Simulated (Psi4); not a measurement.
# SnCl4 (tin tetrachloride) at 3 levels

Wanted: a comparison of 3 runs (B3LYP/def2-SVP, BHLYP/def2-SVP, wB97M-V/def2-SVP) of SnCl4 (tin tetrachloride). 

The calculation is run with Psi4 1.11.

1 further run of the same task is left out (it didn't finish).

**Experimental background.**

Photoelectron spectroscopy of the gas gives a vertical ionisation energy of 12.13 ± 0.02 eV for the 1t₁ orbital, which is a chlorine lone-pair level by symmetry, and an adiabatic value of 11.88 ± 0.05 eV [1]. The vertical energies of the deeper 2t₂ and 2a₁ orbitals are 14.29 ± 0.01 and 17.36 ± 0.05 eV [1]. The vertical values correspond to a cation held at the geometry of the neutral molecule, the adiabatic one to a relaxed cation.

Vibrational spectroscopy of the gas places the symmetric stretch ν₁ (A₁) at 369.1 cm⁻¹ and the antisymmetric stretch ν₃ (F₂) at 408.2 cm⁻¹, with the bends ν₂ (E) at 95.2 cm⁻¹ and ν₄ (F₂) at 126.1 cm⁻¹ [4]. Anharmonicity puts observed stretching fundamentals slightly below harmonic wavenumbers. The choice of chlorine isotope matters more: only chlorine moves in ν₁, so replacing all ³⁵Cl by ³⁷Cl lowers it by about 10 cm⁻¹.

Gas-phase structural work gives an Sn–Cl bond length of 2.281 Å [2], which fixes the whole geometry of the tetrahedral molecule. Vibrational averaging tends to make a measured bond length slightly longer than the equilibrium distance found by minimising the energy.

Compiled thermochemistry gives a standard enthalpy of formation from the elements of −471.5 kJ/mol [3]. This refers to the gaseous molecule and not to the liquid, the usual form of the compound at room temperature, whose enthalpy of formation is more negative.

Sources

[1] a printed reference work, on photoelectron ionization energies of small inorganic molecules
[2] a printed reference work, on bond lengths and angles of gas-phase molecules
[3] a printed reference work, on standard thermochemical data of inorganic compounds
[4] a printed reference work, on vibrational frequencies of tetrahedral halogeno compounds

The runs below aren't set against these values.

### 1 The molecule

The species is SnCl4 (5 atoms), meant as a singlet with charge 0. As SMILES, `[Cl][Sn]([Cl])([Cl])[Cl]`. The Sn2–Cl4 distance was set to 3.431 Å, away from the relaxed value. At this shape a bond of the SMILES string is far longer than usual.

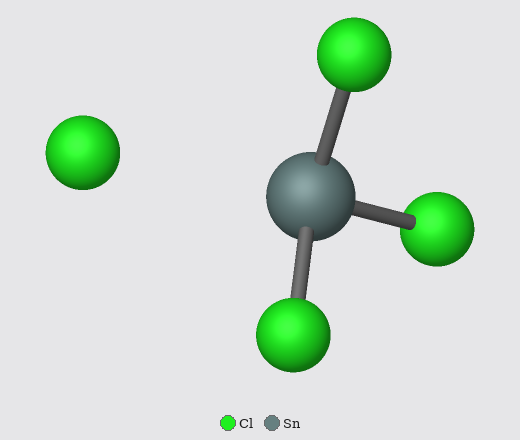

The structure, seen from a chosen angle (chlorine green, tin teal).

### 2 Energy and gradient at B3LYP/def2-SVP (core potential) (run 1)

input.inp reads:

```
memory 2.2 GB

molecule {
  0 1
  Cl    -0.78541931     0.40135326     5.36720959
  Sn     1.28687326     0.70692198     1.58592430
  Cl     4.87517971    -1.70013557     1.71079741
  Cl    -2.57378808    -1.41383639    -3.17199979
  Cl     2.34472304     4.83336574     0.85197357
  units bohr
  symmetry c1
}

set basis def2-SVP
set puream true
set e_convergence 1e-09
set d_convergence 1e-08
set scf_type pk
set dft_radial_points 99
set dft_spherical_points 590

energy_value, wavefunction = gradient("b3lyp", return_wfn=True)
oeprop(wavefunction, "MAYER_INDICES", "LOWDIN_CHARGES", "DIPOLE")
```

On the command line:

```bash
psi4 -i input.inp -o input.out -n 1
```

input.out:

```text
[...]
    !!!  WARNING: ECP capability is in beta. Please check occupations closely.  !!!
[...]
  Running in c1 symmetry.
[...]
  Nuclear repulsion =  537.359501426776887
[...]
  Multiplicity = 1
[...]
  Nalpha       = 45
  Nbeta        = 45
[...]
    Number of basis functions: 98
[...]
   @RKS iter   1: -2054.60672218673380   -1.24657e+00   4.34517e-03 DIIS/ADIIS
[...]
   @RKS iter  13: -2054.72050050346706   -2.27374e-11   8.51440e-09 DIIS
[...]
  @RKS Final Energy: -2054.72050050346706
   => Energetics <=
    Nuclear Repulsion Energy =            537.3595014267768875
    One-Electron Energy =               -3988.3022260017696681
    Two-Electron Energy =                1501.9838032789659792
    DFT Exchange-Correlation Energy =    -105.7615792074401782
    Empirical Dispersion Energy =           0.0000000000000000
    VV10 Nonlocal Energy =                  0.0000000000000000
    Total Energy =                      -2054.7205005034670648
[...]
  -Total Gradient:
     Atom            X                  Y                   Z
    ------   -----------------  -----------------  -----------------
       1        0.010092380904     0.002087715553    -0.013909703411
       2        0.030134956061     0.016564079695     0.037129671778
       3       -0.013452881859     0.010813260006     0.001293506816
       4       -0.023839900504    -0.013095987885    -0.029380451763
       5       -0.002929533760    -0.016371604075     0.004851603354
[...]
```

Run time: 12 s. Hardware: 1 thread of Intel Xeon 6975P-C (Granite Rapids), shared host; peak memory 0.84 GiB.

### 3 Energy and gradient at BHLYP/def2-SVP (core potential) (run 2)

job.py reads:

```python
import psi4

psi4.set_memory('2200 MB')
psi4.set_num_threads(1)
psi4.set_output_file('run.log', False)

m = psi4.geometry("""
Cl
Sn 1 2.287484
Cl 2 2.287458 1 109.47044
Cl 2 3.4311 3 109.47142 1 -119.99967
Cl 2 2.287446 3 109.47088 1 119.99866
symmetry c1
""")

options = {'basis': 'def2-SVP', 'reference': 'rks', 'puream': True, 'e_convergence': 1e-09, 'd_convergence': 1e-08, 'scf_type': 'pk', 'dft_radial_points': 99, 'dft_spherical_points': 590}
psi4.set_options(options)

E, wfn = psi4.gradient('bhhlyp', molecule=m, return_wfn=True)
psi4.oeprop(wfn, 'LOWDIN_CHARGES', 'MULLIKEN_CHARGES', 'QUADRUPOLE')
print('gradient / Eh bohr^-1')
print(E.np.round(6))
print(f'energy = {wfn.energy():.10f} Eh')
for k, v in sorted(psi4.core.scalar_variables().items()):
    print(f'{k:45s} {v:18.10f}')
```

On the command line:

```bash
python job.py
```

run.log:

```text
[...]
    !!!  WARNING: ECP capability is in beta. Please check occupations closely.  !!!
[...]
  Running in c1 symmetry.
[...]
  Nuclear repulsion =  537.359427457392485
[...]
  Multiplicity = 1
[...]
  Nalpha       = 45
  Nbeta        = 45
[...]
    Number of basis functions: 98
[...]
   @RKS iter   1: -2054.38198461653565   -1.45321e+00   4.15787e-03 ADIIS/DIIS
[...]
   @RKS iter  13: -2054.51512697573253   -1.38698e-10   9.30687e-09 DIIS
[...]
  @RKS Final Energy: -2054.51512697573253
   => Energetics <=
    Nuclear Repulsion Energy =            537.3594274573924849
    One-Electron Energy =               -3987.9010261814673868
    Two-Electron Energy =                1463.4088118023723837
    DFT Exchange-Correlation Energy =     -67.3823400540300241
    Empirical Dispersion Energy =           0.0000000000000000
    VV10 Nonlocal Energy =                  0.0000000000000000
    Total Energy =                      -2054.5151269757325281
[...]
  -Total Gradient:
     Atom            X                  Y                   Z
    ------   -----------------  -----------------  -----------------
       1       -0.002552088523    -0.001467490138     0.007636759041
       2       -0.038415725743    -0.022169859307    -0.015672641522
       3       -0.002541954931     0.006713339229    -0.003931574999
       4        0.038957464844     0.022491751288     0.015904143652
       5        0.004555257799    -0.005564916811    -0.003925771996
[...]
```

The script printed:

```text
gradient / Eh bohr^-1
[[-0.002552 -0.001467  0.007637]
 [-0.038416 -0.02217  -0.015673]
 [-0.002542  0.006713 -0.003932]
 [ 0.038957  0.022492  0.015904]
 [ 0.004555 -0.005565 -0.003926]]
energy = -2054.5151269757 Eh
CURRENT ENERGY                                  -2054.5151269757
CURRENT REFERENCE ENERGY                        -2054.5151269757
DD SOLVATION ENERGY                                 0.0000000000
DFT FUNCTIONAL TOTAL ENERGY                     -2054.5151269757
DFT TOTAL ENERGY                                -2054.5151269757
DFT VV10 ENERGY                                     0.0000000000
DFT XC ENERGY                                     -67.3823400540
GRID ELECTRONS ALPHA                               45.0000001350
GRID ELECTRONS BETA                                45.0000001350
GRID ELECTRONS TOTAL                               90.0000002700
NUCLEAR REPULSION ENERGY                          537.3594274574
ONE-ELECTRON ENERGY                             -3987.9010261815
PCM POLARIZATION ENERGY                             0.0000000000
PE ENERGY                                           0.0000000000
SCF ITERATION ENERGY                            -2054.5151269757
SCF ITERATIONS                                     13.0000000000
SCF TOTAL ENERGY                                -2054.5151269757
TWO-ELECTRON ENERGY                              1463.4088118024
XC GRID RADIAL POINTS                              99.0000000000
XC GRID SPHERICAL POINTS                          590.0000000000
XC GRID TOTAL POINTS                           272127.0000000000
```

Wall time 12 s (1 thread of Intel Xeon 6975P-C (Granite Rapids), shared host); peak memory 0.84 GiB.

### 4 The energy at wB97M-V/def2-SVP (core potential) (run 3)

cl4sn.json reads:

```json
{
 "schema_name": "qcschema_input",
 "schema_version": 1,
 "molecule": {
  "schema_name": "qcschema_molecule",
  "schema_version": 2,
  "symbols": ["Cl", "Sn", "Cl", "Cl", "Cl"],
  "geometry": [-0.78541931, 0.40135326, 5.36720959, 1.28687326, 0.70692198, 1.5859243, 4.87517971, -1.70013557, 1.71079741, -2.57378808, -1.41383639, -3.17199979, 2.34472304, 4.83336574, 0.85197357],
  "molecular_charge": 0,
  "molecular_multiplicity": 1,
  "fix_symmetry": "c1",
  "fix_com": true,
  "fix_orientation": true
 },
 "driver": "energy",
 "model": {
  "method": "wb97m-v",
  "basis": "def2-SVP"
 },
 "keywords": {
  "puream": true,
  "e_convergence": 1e-09,
  "d_convergence": 1e-08,
  "scf_type": "pk",
  "dft_radial_points": 99,
  "dft_spherical_points": 590
 }
}
```

On the command line:

```bash
psi4 --qcschema cl4sn.json -n 1 --memory 2200MB
```

stdout:

```text
[...]
    !!!  WARNING: ECP capability is in beta. Please check occupations closely.  !!!
[...]
  Running in c1 symmetry.
[...]
  Nuclear repulsion =  537.359501426776887
[...]
  Multiplicity = 1
[...]
  Nalpha       = 45
  Nbeta        = 45
[...]
    Number of basis functions: 98
[...]
   @RKS iter   1: -2054.29225198738050   -1.53105e+00   4.45091e-03 ADIIS/DIIS
[...]
   @RKS iter  14: -2054.45875012996339   -3.41061e-11   8.36726e-09 DIIS
[...]
  @RKS Final Energy: -2054.45875012996339
   => Energetics <=
    Nuclear Repulsion Energy =            537.3595014267768875
    One-Electron Energy =               -3987.5697731419295451
    Two-Electron Energy =                1495.3607778511586730
    DFT Exchange-Correlation Energy =     -99.9732405598727070
    Empirical Dispersion Energy =           0.0000000000000000
    VV10 Nonlocal Energy =                  0.3639842939035723
    Total Energy =                      -2054.4587501299633914
[...]
 Multipole Moments:
 ------------------------------------------------------------------------------------
     Multipole            Electronic (a.u.)      Nuclear  (a.u.)        Total (a.u.)
 ------------------------------------------------------------------------------------
 L = 1.  Multiply by 2.5417464519 to convert [e a0] to [Debye]
 Dipole X            :        -93.0039266           93.9430328            0.9391063
 Dipole Y            :        -51.0891306           51.6049832            0.5158527
 Dipole Z            :       -114.6187332          115.7760079            1.1572746
 Magnitude           :                                                    1.5771205
[...]
```

The result, in JSON:

```text
{
 "driver": "energy",
 "model": {
  "method": "wb97m-v",
  "basis": "def2-SVP"
 },
 "success": true,
 "return_result": -2054.4587501299634,
 "properties": {
  "calcinfo_nbasis": 98,
  "calcinfo_nmo": 98,
  "calcinfo_nalpha": 45,
  "calcinfo_nbeta": 45,
  "calcinfo_natom": 5,
  "nuclear_repulsion_energy": 537.3595014267769,
  "return_energy": -2054.4587501299634,
  "scf_one_electron_energy": -3987.5697731419295,
  "scf_two_electron_energy": 1495.3607778511587,
  "scf_vv10_energy": 0.3639842939035723,
  "scf_xc_energy": -99.9732405598727,
  "scf_dipole_moment": [0.9391062515641977, 0.5158526773383372, 1.15727464336166],
  "scf_total_energy": -2054.4587501299634,
  "scf_iterations": 14
 }
}
```

Run time: 42 s. Hardware: 1 thread of Intel Xeon 6975P-C (Granite Rapids), shared host; peak memory 1 GiB.

### 5 All runs side by side

| run | level | task | energy (Eh) | dipole moment (D) | HOMO energy (eV) | LUMO energy (eV) | wall time |
| --- | --- | --- | --- | --- | --- | --- | --- |
| 1 | B3LYP/def2-SVP (core potential) | gradient | -2054.720501 | 3.51 | -7.53 | -5.61 | 12 s |
| 2 | BHLYP/def2-SVP (core potential) | gradient | -2054.515127 | 3.90 | -9.09 | -4.81 | 12 s |
| 3 | wB97M-V/def2-SVP (core potential) | energy | -2054.458750 | 4.01 | -10.01 | -3.72 | 42 s |

### 6 Results

| quantity | value |
| --- | --- |
| run 3: total energy | -2054.45875 Eh |
| run 3: dipole moment | 4.01 D |
| run 3: HOMO energy | -10.01 eV |
| run 3: LUMO energy | -3.72 eV |
| run 3: HOMO–LUMO gap | 6.29 eV |

**Reading.** The dipole moment (its size) runs from 3.51 D (B3LYP/def2-SVP) to 4.01 D (wB97M-V/def2-SVP). The HOMO–LUMO gap runs from 1.93 eV (B3LYP/def2-SVP) to 6.29 eV (wB97M-V/def2-SVP). Totals of different functionals can't be ranked against each other. All runs together took 66 s, the longest 42 s.
